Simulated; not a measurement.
# CAM-B3LYP/STO-3G run of SiF2 (SMILES F[Si]F)

Aim: the energy change on altering one bond length of SiF2 at CAM-B3LYP/STO-3G, from 2 runs. 

Program for the calculation: unnamed code.

36 further runs of the same task are left out: 4 that didn't finish, 32 set aside as unsound or not needed.

**Experimental background.**

The species is the free difluorosilylene molecule, with a singlet ground state, X ¹A₁. All values are taken from reference works.

Geometry offers the most direct comparison. Microwave spectroscopy gives an equilibrium Si–F distance of 1.590 Å and an equilibrium F–Si–F angle of 100.8° [5], which correspond to the minimum of a calculated potential surface. The effective r₀ angle is 101.0° [4]. The rotational constants A₀ = 1.021, B₀ = 0.294 and C₀ = 0.228 cm⁻¹ [4] belong to the ground vibrational level, so constants computed from a static geometry differ from them by vibrational averaging.

For the gas, the symmetric stretch is given as 853 cm⁻¹ and the bend as 344 cm⁻¹ [3]. A second compilation puts the bend at 345 cm⁻¹, listed with matrix data but possibly from gas-phase work, and the symmetric and antisymmetric stretches of the matrix-isolated molecule at 851.5 and 864.6 cm⁻¹ [2]. These are observed fundamentals. Harmonic frequencies should lie above them, by roughly 10 cm⁻¹ for the stretches and less for the bend. The matrix values also contain a shift due to the host, which a calculation on the free molecule leaves out.

The electric dipole moment of the singlet is 1.23 ± 0.02 D [1].

Two excited states have r₀ structures from electronic spectroscopy. The triplet ³B₁ has a bond length of 1.586 Å and an angle of 113.1°, and the singlet ¹B₁ has 1.601 Å and 115.9° [3]. The origin T₀₀ of the triplet lies 26319.478 cm⁻¹ above the ground state [3]. It connects the lowest vibrational levels of the two states, so its counterpart is the adiabatic energy difference corrected for the change in zero-point energy, not the vertical excitation energy. The singlet A ¹B₁ is excited from the ground state at 225 nm in laser-induced fluorescence on fluorine-containing plasmas [6]. That wavelength marks a vibronic transition and is likewise no measure of the vertical energy.

The enthalpy of formation is much less settled. The values for the gas are −638 ± 6 kJ/mol at 298 K [9], −619 ± 17 kJ/mol from tensimetric work [7], −587.85 kJ/mol [8] and −582 kJ/mol from transpiration measurements [7]. The first two agree within their uncertainties. The last two are older values and carry less weight. With 56 kJ/mol between the extremes, the set can expose a gross error in a computed enthalpy but cannot rank good methods.

The first ionisation energy of 11.29 ± 0.1 eV, from retarding-potential-difference electron impact [10], is an old threshold. Later values are lower, near 10.8 eV, and it is a poor target for calculation.

Sources

[1] a printed reference work, on gas-phase electric dipole moments of inorganic molecules
[2] a printed reference work, on vibrational frequencies of triatomic metal halides
[3] a printed reference work, on spectroscopy of triatomic heavy carbene analogs
[4] a printed reference work, on rotational constants and geometry of small molecules
[5] a printed reference work, on gas-phase molecular structures of inorganic molecules
[6] a printed reference work, on laser-induced fluorescence detection of plasma species
[7] a printed reference work, on structures and heats of formation of silylenes
[8] a printed reference work, on thermochemical and exergy tables of inorganic chemicals
[9] a printed reference work, on enthalpies of formation of free radicals
[10] a printed reference work, on ionization and appearance potentials of silicon compounds

This is context; the session makes no direct comparison.

**1. The molecule**

SiF2: 3 atoms, total charge 0, spin state singlet. SMILES: `F[Si]F`. The coordinates come from a GFN2-xTB relaxation.

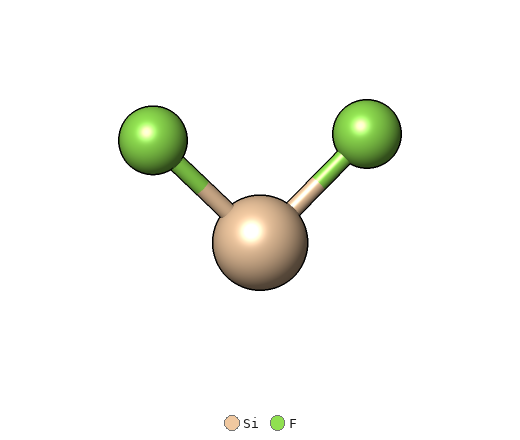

Viewed from a chosen angle; silicon light orange, fluorine green.

**2. A single-point energy at CAM-B3LYP/STO-3G**

The input, molecule.yaml:

```yaml
crystal:
  periodic: [false, false, false]
  atoms:
    - {symbol: Si, position_ang: [0.004220, -0.007680, -0.744810]}
    - {symbol: F, position_ang: [1.165930, -0.017340, 0.380560]}
    - {symbol: F, position_ang: [-1.170150, 0.025020, 0.364240]}
basis:
  gaussian:
    orbitals: STO-3G
accuracy: high
hamiltonian:
  xc: {name: CAM-B3LYP}
```

Command:

```console
$ dft run molecule.yaml --threads 1 --pin off --max-ram 2610MiB --events-out events.jsonl --progress --plain --runs-dir runs
```

What it wrote:

```text
Warning: RAYON_NUM_THREADS=1 ignored (pool sized by the plan → 1); use --threads N
Functional definition: CAM-B3LYP
  name "CAM-B3LYP"
  parameter alpha = 0.19
  parameter beta = 0.46
  parameter omega = 0.33/bohr
  parameter ac = 0.81
  exchange = (1 - alpha - beta)*b88_x + beta*b88_x_sr(omega) + alpha*exact_x + beta*exact_x_lr(omega)
  correlation = (1 - ac)*vwn5_c + ac*lyp_c
336 factors; integrals over basis functions are off by at most 3.3e-8 eV
135 factors; integrals over basis functions are off by at most 7.3e-10 eV
mean field evaluation 1: about -13136.2291 eV, gradient 2.2e1 eV
mean field evaluation 2: about -13136.2222 eV, gradient 2.7e1 eV
mean field evaluation 4: about -13138.5807 eV, gradient 9.2e-2 eV
mean field evaluation 8: about -13138.5819 eV, gradient 1.4e-3 eV
mean field evaluation 16: about -13138.5819 eV, gradient 5.7e-8 eV
mean field -13138.58187051 eV, -482.8339780906 hartree, gradient 5.7e-8 eV, S^2 0.000000; 0 other end points of the search recorded, 0 dependent functions left out
reference -13138.58188006 eV, -482.8339784415 hartree; 16, 16 occupied and 3, 3 virtual orbitals, 336 factors
Total energy: -13138.58188006 eV, -482.8339784415 hartree
```

Run time: 1 s. Hardware: 1 thread of Arm Neoverse V1, shared host; peak memory 0.091 GiB.

**3. The distorted shape, same level**

The input, in.yaml:

```yaml
crystal:
  periodic: [false, false, false]
  atoms:
    - {symbol: Si, position_ang: [-0.286205, -0.005265, -1.026150]}
    - {symbol: F, position_ang: [1.165930, -0.017340, 0.380560]}
    - {symbol: F, position_ang: [-1.460575, 0.027435, 0.082900]}
basis:
  gaussian: {orbitals: STO-3G}
hamiltonian: {xc: {name: CAM-B3LYP}}
accuracy: high
```

Command:

```console
$ dft run in.yaml --threads 1 --pin off --max-ram 2610MiB --events-out events.jsonl --progress --plain --runs-dir runs
```

What it wrote (excerpt; [...] marks lines left out):

```text
Warning: RAYON_NUM_THREADS=1 ignored (pool sized by the plan → 1); use --threads N
[... 8 set-up lines as earlier in the session ...]
333 factors; integrals over basis functions are off by at most 8.3e-9 eV
136 factors; integrals over basis functions are off by at most 9.7e-10 eV
mean field evaluation 1: about -13132.3548 eV, gradient 2.7e1 eV
mean field evaluation 2: about -13082.0569 eV, gradient 1.3e2 eV
mean field evaluation 4: about -13136.8516 eV, gradient 4.9e0 eV
mean field evaluation 8: about -13136.9434 eV, gradient 7.5e-2 eV
mean field evaluation 16: about -13136.9434 eV, gradient 4.7e-7 eV
mean field -13136.94339453 eV, -482.7737652088 hartree, gradient 3.6e-8 eV, S^2 0.000000; 0 other end points of the search recorded, 0 dependent functions left out
reference -13136.94340420 eV, -482.7737655642 hartree; 16, 16 occupied and 3, 3 virtual orbitals, 333 factors
Total energy: -13136.94340420 eV, -482.7737655642 hartree
```

It took 0.95 s on 1 thread of Arm Neoverse V1, shared host; peak memory 0.09 GiB.

**4. Summary of results**

At CAM-B3LYP/STO-3G:

| quantity | value |
| --- | --- |
| first shape: total energy | -482.83398 Eh |
| distorted shape: total energy | -482.77377 Eh |
| energy change with the Si1–F2 bond stretched from 1.617 to 2.022 Å | 1.638 eV |

What this shows: With the Si1–F2 bond stretched from 1.617 to 2.022 Å the energy rises by 1.64 eV (38 kcal/mol). The first shape isn't relaxed at this level, so the change isn't measured from a minimum. The minimal basis adds a large error of its own.
